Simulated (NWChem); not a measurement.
**F2 (SMILES FF): TPSSh-D3(0)/6-311++G(2d,2p) (density fitting with weigend coulomb fitting, COSMO water)**

What is the vertical ionisation energy of F2 at TPSSh-D3(0)/6-311++G(2d,2p) (density fitting with weigend coulomb fitting, COSMO water)? 

The results are computed with NWChem 7.3.0.

1 further run of the same task is left out (it didn't finish).

**What is known from experiment.**

The values below, for gaseous F₂ in its electronic ground state, are compiled in reference works and serve as a guide rather than as fine tests. The bond dissociation energy is given as 37.8 kcal/mol at 298 K [1], 156 kJ/mol [3] and 1.66 eV [2]. The last exceeds the usual zero-kelvin value of 1.60 eV by about the zero-point energy. A static calculation without spin–orbit coupling gives a well deeper than the zero-kelvin dissociation energy by about 0.09 eV: some 0.06 eV is zero-point energy, and 0.03 eV comes from the spin–orbit lowering of the two separated atoms. The dissociation enthalpy at 298 K lies about 0.04 eV above the zero-kelvin value.

The equilibrium bond length is 1.4119 Å from Raman spectroscopy [4], also listed as 1.41 Å [2]. An old value of 1.435 Å [5] is too long. The rotational constant, 0.89 cm⁻¹ [9], agrees with the shorter distance; the longer one would give about 0.86 cm⁻¹.

For the stretching vibration, the harmonic constant is 916.6 cm⁻¹ [2], and this is the number to set beside a harmonic calculation. An older value of 892 cm⁻¹ [8] lies near the observed fundamental, which anharmonicity places some 20 cm⁻¹ below the harmonic constant.

The first ionisation energy is 15.686 eV [2] or, rounded, 15.7 eV [6]; an old value of 15.83 eV [7] is high against the usual 15.7 eV. The electron affinity is 2.96 eV [10], an older value slightly below the usual 3.0–3.1 eV. It is to be compared with a calculation in which the anion is relaxed to its own, much longer bond length. The polarizability volume is 1.3 Å³ [11], a rounded older value.

Sources

[1] a printed reference work, on bond dissociation energies of gaseous molecules
[2] a printed reference work, on atomic polarizabilities and spectroscopic constants of diatomic molecules
[3] a printed reference work, on preparation and properties of halogen fluorides
[4] a printed reference work, on bond lengths and angles of gas-phase inorganic molecules
[5] a printed reference work, on semiempirical orbital calculations compared with observed diatomic molecules
[6] a printed reference work, on Hartree-Fock wave functions of diatomic molecules
[7] a printed reference work, on ionisation energies of atoms and small molecules
[8] a printed reference work, on real-space finite-difference calculations of diatomic molecules
[9] a printed reference work, on rotational energy levels and spectroscopy of linear molecules
[10] a printed reference work, on molecular dipole moments, polarizabilities and electron affinities
[11] a printed reference work, on intermolecular forces, dipole moments and molecular polarizabilities

The runs below aren't set against these values.

## (1) The system as given

F2: 2 atoms, total charge 0, spin state singlet. As SMILES, `FF`. Geometry: relaxed at PBE0-D4/def2-TZVP.

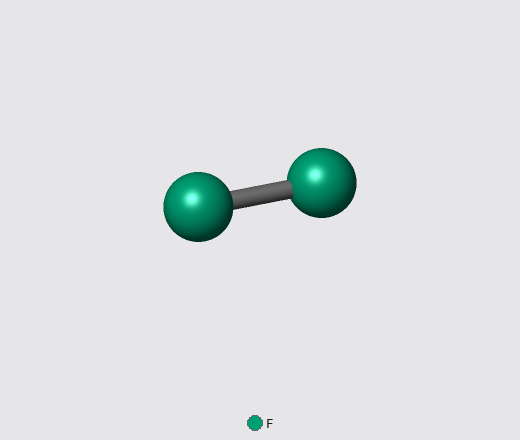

The structure, seen from a chosen angle (fluorine teal).

## (2) Energy and gradient at TPSSh-D3(0)/6-311++G(2d,2p) (density fitting with weigend coulomb fitting, COSMO water)

File input.nw:

```
echo
start input
title "F2"
memory 2200 mb

geometry units angstroms noautosym nocenter noautoz
 F     -0.583900     0.212400    -0.295000
 F      0.583900    -0.212400     0.295000
end

basis spherical bse
 * library "6-311++G(2d,2p)"
end

basis "cd basis" spherical
 * library "weigend coulomb fitting"
end

cosmo
 dielec 78.355
end

dft
 xc xctpssh
 disp vdw 3
 grid fine
 convergence energy 1e-08
end

task dft gradient
```

On the command line:

```bash
$ nwchem input.nw > input.out
```

Standard output:

```text
[...]
          Wavefunction type:  closed shell.
          No. of atoms     :     2
          No. of electrons :    18
[...]
          Charge           :     0
          Spin multiplicity:     1
[...]
          AO basis - number of functions:    54
[...]
              XC Information
              --------------
                  TPSS hybrid Method XC Functional
                     Hartree-Fock (Exact) Exchange  0.100
                  TPSS metaGGA Exchange Functional  0.900
             TPSS03 metaGGA Correlation Functional  1.000
[...]
 d= 0,ls=0.0,diis     1   -199.5384137510 -2.31D+02  6.03D-03  6.72D-01     0.5
[...]
 d= 0,ls=0.0,diis     4   -199.5716830127 -9.29D-09  9.07D-07  1.93D-08     2.8
         Total DFT energy =     -199.571683012746
      One electron energy =     -340.125488617846
           Coulomb energy =      130.165292434506
    Exchange-Corr. energy =      -20.779956939879
 Nuclear repulsion energy =       31.159453005178
    Dispersion correction =       -0.000003393110
[...]
  wavefunction    = closed shell
                         DFT ENERGY GRADIENTS
    atom               coordinates                        gradient
                 x          y          z           x          y          z
   1 F      -1.103411   0.401378  -0.557469    0.018433  -0.006700   0.009355
   2 F       1.103411  -0.401378   0.557469   -0.018433   0.006700  -0.009355
[...]
```

Run time: 4.2 s. Hardware: 1 thread of Intel Xeon Platinum 8375C at 2.90GHz (Ice Lake), shared host; peak memory 0.12 GiB.

## (3) The doublet cation

File struct.nw:

```
start struct
memory 2200 mb
charge 1

geometry units au noautosym nocenter noautoz
 F  -1.10341108  0.40137783 -0.55746921
 F   1.10341108 -0.40137783  0.55746921
end

basis "ao basis" spherical bse
 * library "6-311++G(2d,2p)"
end

basis "cd basis" spherical
 * library "weigend coulomb fitting"
end

cosmo
 dielec 78.355
end

dft
 xc xctpssh
 mult 2
 disp vdw 3
 grid fine
 convergence energy 1e-08
 iterations 150
end

task dft gradient
```

On the command line:

```bash
$ nwchem struct.nw > struct.out
```

Standard output:

```text
[...]
          Wavefunction type:  spin polarized.
          No. of atoms     :     2
          No. of electrons :    17
[...]
          Charge           :     1
          Spin multiplicity:     2
[...]
          AO basis - number of functions:    54
[...]
              XC Information
              --------------
                  TPSS hybrid Method XC Functional
                     Hartree-Fock (Exact) Exchange  0.100
                  TPSS metaGGA Exchange Functional  0.900
             TPSS03 metaGGA Correlation Functional  1.000
[...]
 d= 0,ls=0.0,diis     1   -198.9871252310 -2.30D+02  2.84D-03  8.36D-02     0.6
[...]
 d= 0,ls=0.0,diis    27   -199.1337473112 -6.17D-10  8.96D-08  5.84D-11    13.3
[...]
         Total DFT energy =     -199.133747311225
      One electron energy =     -326.860469026046
           Coulomb energy =      121.421333260012
    Exchange-Corr. energy =      -20.273306031059
 Nuclear repulsion energy =       31.159450805153
    Dispersion correction =       -0.000003393112
[...]
      <S2> =      0.7526 (Exact =     0.7500)
[...]
  wavefunction    = open shell
                         DFT ENERGY GRADIENTS
    atom               coordinates                        gradient
                 x          y          z           x          y          z
   1 F      -1.103411   0.401378  -0.557469   -0.056875   0.023283  -0.023572
   2 F       1.103411  -0.401378   0.557469    0.056875  -0.023283   0.023572
[...]
```

Run time: 15 s. Hardware: 1 thread of Intel Xeon Platinum 8375C at 2.90GHz (Ice Lake), shared host; peak memory 0.12 GiB.

## (4) What came out

At TPSSh-D3(0)/6-311++G(2d,2p) (density fitting with weigend coulomb fitting, COSMO water):

| quantity | value |
| --- | --- |
| singlet F2: total energy | -199.57168 Eh |
| singlet F2: dipole moment | 0.00 D |
| singlet F2: HOMO energy | -10.47 eV |
| singlet F2: LUMO energy | -4.34 eV |
| singlet F2: HOMO–LUMO gap | 6.13 eV |
| singlet F2: dispersion energy | -0.01 kJ/mol |
| singlet F2: solvent term in the energy | -0.7 kJ/mol |
| singlet F2: largest force on an atom | 1.117 eV/Å |
| doublet cation: total energy | -199.13375 Eh |
| doublet cation: HOMO energy (highest over α and β) | -15.95 eV |
| doublet cation: LUMO energy (lowest over α and β) | -13.55 eV |
| doublet cation: dispersion energy | -0.01 kJ/mol |
| doublet cation: solvent term in the energy | -345.2 kJ/mol |
| doublet cation: ⟨S²⟩ | 0.753 |
| doublet cation: largest force on an atom | 3.385 eV/Å |
| vertical ionisation energy (to the doublet cation) | 11.917 eV |

What this shows: The vertical ionisation energy comes to 11.92 eV (1150 kJ/mol). The largest force (singlet F2) is 1.12 eV/Å: the shape isn't a stationary point for this species at this level. The continuum is in equilibrium with both charges, so this lies below a true vertical value in solution, where the slow polarisation stays frozen. The negative HOMO energy of the first species, 10.47 eV, lies 1.45 eV below that difference.
